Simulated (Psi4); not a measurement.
**TPSS/aug-cc-pVTZ (density fitting, sweep point 9) run of PF3 (SMILES FP(F)F)**

Aim: the vertical ionisation energy of PF3 at TPSS/aug-cc-pVTZ (density fitting, sweep point 9), from 2 runs. 

The calculation is run with Psi4 1.11.

**Experimental background.**

These values describe the free PF₃ molecule in the gas phase, a pyramidal symmetric top, and all come from reference works. The rotational constant for the axes perpendicular to the symmetry axis (A = B) is 7819.9 MHz, compiled from rotational spectroscopy [5]. Another compilation gives 0.260847 cm⁻¹ [4], which on conversion agrees to about 0.1 MHz.

All four fundamentals appear in two compilations each. The symmetric stretch ν₁ (A₁) is put at 893.2 cm⁻¹ [2] and 892 cm⁻¹ [3], and the symmetric bend ν₂ (A₁) at 486.5 cm⁻¹ [2] and 487 cm⁻¹ [3]. The degenerate stretch ν₃ (E) is put at 858.4 cm⁻¹ [2] and 860 cm⁻¹ [1], and the degenerate bend ν₄ (E) at 345.6 cm⁻¹ [2] and 344 cm⁻¹ [1]. Within each pair the difference is below 2 cm⁻¹. Because these are observed fundamentals, harmonic wavenumbers calculated for the static molecule should lie higher, by roughly 10 cm⁻¹ for the stretches.

The dipole moment is given as 1.03 D [9] and 1.0 D [7]. For the geometry, one work gives a P–F length of 157 pm and an F–P–F angle of 97.7° [6]. Another gives a length of 1.56 Å, from gas electron diffraction or microwave work [8].

The first ionisation energy is 12.30 eV [13]. This matches the vertical energy usually reported for PF₃; the adiabatic energy is lower. The electron affinity is given as −1 eV [13], the negative sign meaning that the anion lies above the neutral molecule and a free electron.

The enthalpy of formation is less settled. The standard value for the gas is given as −958.4 kJ/mol [10], whereas other compilations have about −919 kJ/mol. A value of −944.8 kJ/mol, derived from the reaction of CaF₂ with PCl₃ [12], is 13.6 kJ/mol less negative than the first. An older value for the ideal gas, formed from the elements at 0 K, is −224.0 ± 0.9 kcal/mol [11]. Any comparison must use the same reference form of phosphorus, since red phosphorus lies below white by roughly 18 kJ/mol per mole of atoms.

Three geometric values are doubtful. A P–F length of 1.54 Å [7] is an old value and is short against the usual 1.57 Å. The accompanying F–P–F angle of 104° [7] is also old and is clearly too wide, the usual angle being about 97.8°. An angle of 96.9°, from gas electron diffraction or microwave work [8], is much closer but still slightly low, and later gas-phase work favours the larger angle.

Sources

[1] a printed reference work, on vibrational frequencies and rotational constants of small molecules
[2] a printed reference work, on vibrational frequencies of pyramidal inorganic molecules and ions
[3] a printed reference work, on rotational constants, vibrational frequencies and rotation barriers of molecules
[4] a printed reference work, on rotational constants and geometries of four-atomic molecules
[5] a printed reference work, on rotational energy levels of symmetric rotor molecules
[6] a printed reference work, on bonding and geometry of period 3 fluorides
[7] a printed reference work, on dipole moments and bond data of small molecules
[8] a printed reference work, on shapes of AB3 molecules and bond angles
[9] a printed reference work, on dielectric and dipole properties of inorganic substances
[10] a printed reference work, on standard thermodynamic properties of inorganic substances
[11] a printed reference work, on enthalpies of formation of small gas molecules
[12] a printed reference work, on thermochemistry and electrode potentials of phosphorus compounds
[13] a printed reference work, on absolute electronegativity and hardness of atoms and ligands

This is context; the session makes no direct comparison.

## (1) Starting point

PF3: 4 atoms, total charge 0, spin state singlet. As SMILES, `FP(F)F`. The coordinates come from a GFN2-xTB relaxation.

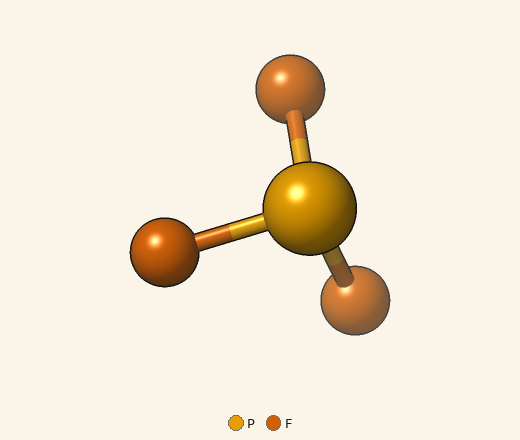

The structure, seen from a chosen angle (phosphorus amber, fluorine orange).

## (2) The energy at TPSS/aug-cc-pVTZ (density fitting, sweep point 9)

The input, input.dat:

```
memory 1600 MB

molecule {
  0 1
  P     -0.00874943     0.00961871     1.21375219
  F      2.55039328    -0.05586030    -0.38389786
  F     -1.22546849     2.23034926    -0.43121660
  F     -1.31619425    -2.18410766    -0.39863773
  units au
  symmetry c1
}

set {
  basis aug-cc-pVTZ
  reference rks
  puream true
  scf_type df
  dft_radial_points 99
  dft_spherical_points 590
}

energy('tpss')
```

Started as:

```
$ psi4 -n 1 input.dat output.dat
```

output.dat:

```text
[...]
  Running in c1 symmetry.
[...]
  Nuclear repulsion =  189.190298270883147
[...]
  Multiplicity = 1
[...]
  Nalpha       = 21
  Nbeta        = 21
[...]
    Number of basis functions: 188
[...]
   @DF-RKS iter   1:  -641.04720585454083   -1.81035e-01   3.50660e-03 ADIIS/DIIS
[...]
   @DF-RKS iter   8:  -641.16425118536006   -1.57526e-07   3.11721e-07 DIIS
[...]
    Orbital Energies [Eh]
    ---------------------
    Doubly Occupied:
       1A    -76.780503     2A    -24.448023     3A    -24.447774
       4A    -24.447644     5A     -6.517824     6A     -4.698686
       7A     -4.698684     8A     -4.690794     9A     -1.199253
      10A     -1.147886    11A     -1.147524    12A     -0.619347
      13A     -0.504725    14A     -0.504586    15A     -0.473202
      16A     -0.432054    17A     -0.431952    18A     -0.390292
      19A     -0.390105    20A     -0.378582    21A     -0.310333
[...]
  @DF-RKS Final Energy:  -641.16425118536006
   => Energetics <=
    Nuclear Repulsion Energy =            189.1902982708831473
    One-Electron Energy =               -1266.0683182561019748
    Two-Electron Energy =                 490.4438137449408259
    DFT Exchange-Correlation Energy =     -54.7300449450821063
    Empirical Dispersion Energy =           0.0000000000000000
    VV10 Nonlocal Energy =                  0.0000000000000000
    Total Energy =                       -641.1642511853600581
[...]
 Multipole Moments:
 ------------------------------------------------------------------------------------
     Multipole            Electronic (a.u.)      Nuclear  (a.u.)        Total (a.u.)
 ------------------------------------------------------------------------------------
 L = 1.  Multiply by 2.5417464519 to convert [e a0] to [Debye]
 Dipole X            :          0.0005811           -0.0024701           -0.0018891
 Dipole Y            :          0.0023336            0.0027170            0.0050506
 Dipole Z            :          0.2137260            0.3428508            0.5565768
 Magnitude           :                                                    0.5566030
[...]
```

Run time: 43 s. Hardware: 1 thread of AMD EPYC 9R14 (Zen 4), shared host; peak memory 1.3 GiB.

## (3) The doublet cation at the same level

The input, f3p.in:

```
memory 1600 mb

molecule {
  1 2
  P     -0.00874943     0.00961871     1.21375219
  F      2.55039328    -0.05586030    -0.38389786
  F     -1.22546849     2.23034926    -0.43121660
  F     -1.31619425    -2.18410766    -0.39863773
  units bohr
  symmetry c1
}

set {
  basis aug-cc-pVTZ
  reference uks
  puream true
  scf_type df
  dft_radial_points 99
  dft_spherical_points 590
  maxiter 150
}

energy_value = energy('tpss')
```

Started as:

```
$ psi4 f3p.in f3p.out -n 1
```

f3p.out:

```text
[...]
  Running in c1 symmetry.
[...]
  Nuclear repulsion =  189.190298270883147
[...]
  Multiplicity = 2
[...]
  Nalpha       = 21
  Nbeta        = 20
[...]
    Number of basis functions: 188
[...]
   @DF-UKS iter   1:  -640.60074061846831    2.65430e-01   3.13781e-03 ADIIS/DIIS
[...]
   @DF-UKS iter  10:  -640.71575981420733   -2.32753e-08   7.96820e-07 DIIS
[...]
   @S^2 Observed:                7.530627933E-01
[...]
    Orbital Energies [Eh]
    ---------------------
    Alpha Occupied:
       1A    -77.148843     2A    -24.753428     3A    -24.753271
       4A    -24.753167     5A     -6.878472     6A     -5.058210
       7A     -5.058209     8A     -5.058168     9A     -1.493243
      10A     -1.440645    11A     -1.440337    12A     -0.924871
      13A     -0.796678    14A     -0.796563    15A     -0.770937
      16A     -0.716424    17A     -0.716308    18A     -0.672641
      19A     -0.672501    20A     -0.659486    21A     -0.652093
    Alpha Virtual:
      22A     -0.369695    23A     -0.369552    24A     -0.211047
      25A     -0.167446    26A     -0.112117    27A     -0.112097
[...]
  @DF-UKS Final Energy:  -640.71575981420733
   => Energetics <=
    Nuclear Repulsion Energy =            189.1902982708831473
    One-Electron Energy =               -1253.1446064126162128
    Two-Electron Energy =                 477.5713817864790940
    DFT Exchange-Correlation Energy =     -54.3328334589534947
    Empirical Dispersion Energy =           0.0000000000000000
    VV10 Nonlocal Energy =                  0.0000000000000000
    Total Energy =                       -640.7157598142073311
[...]
 Multipole Moments:
 ------------------------------------------------------------------------------------
     Multipole            Electronic (a.u.)      Nuclear  (a.u.)        Total (a.u.)
 ------------------------------------------------------------------------------------
 L = 1.  Multiply by 2.5417464519 to convert [e a0] to [Debye]
 Dipole X            :         -0.0061879           -0.0024701           -0.0086580
 Dipole Y            :          0.0082041            0.0027170            0.0109211
 Dipole Z            :          0.9889892            0.3428508            1.3318400
 Magnitude           :                                                    1.3319129
[...]
```

Wall time 83 s (1 thread of AMD EPYC 9R14 (Zen 4), shared host); peak memory 1.3 GiB.

## (4) What came out

Level: TPSS/aug-cc-pVTZ (density fitting, sweep point 9).

```
                                          quantity          value
                         singlet PF3: total energy  -641.16425 Eh
                        singlet PF3: dipole moment         1.41 D
                          singlet PF3: HOMO energy       -8.44 eV
                          singlet PF3: LUMO energy       -1.69 eV
                        singlet PF3: HOMO–LUMO gap        6.76 eV
                      doublet cation: total energy  -640.71576 Eh
doublet cation: HOMO energy (highest over α and β)      -17.74 eV
 doublet cation: LUMO energy (lowest over α and β)      -15.87 eV
                              doublet cation: ⟨S²⟩          0.753
vertical ionisation energy (to the doublet cation)      12.204 eV
```

In words: The vertical ionisation energy comes to 12.20 eV (281 kcal/mol). −ε(HOMO) before ionisation, 8.44 eV, is 3.76 eV below this ionisation energy.
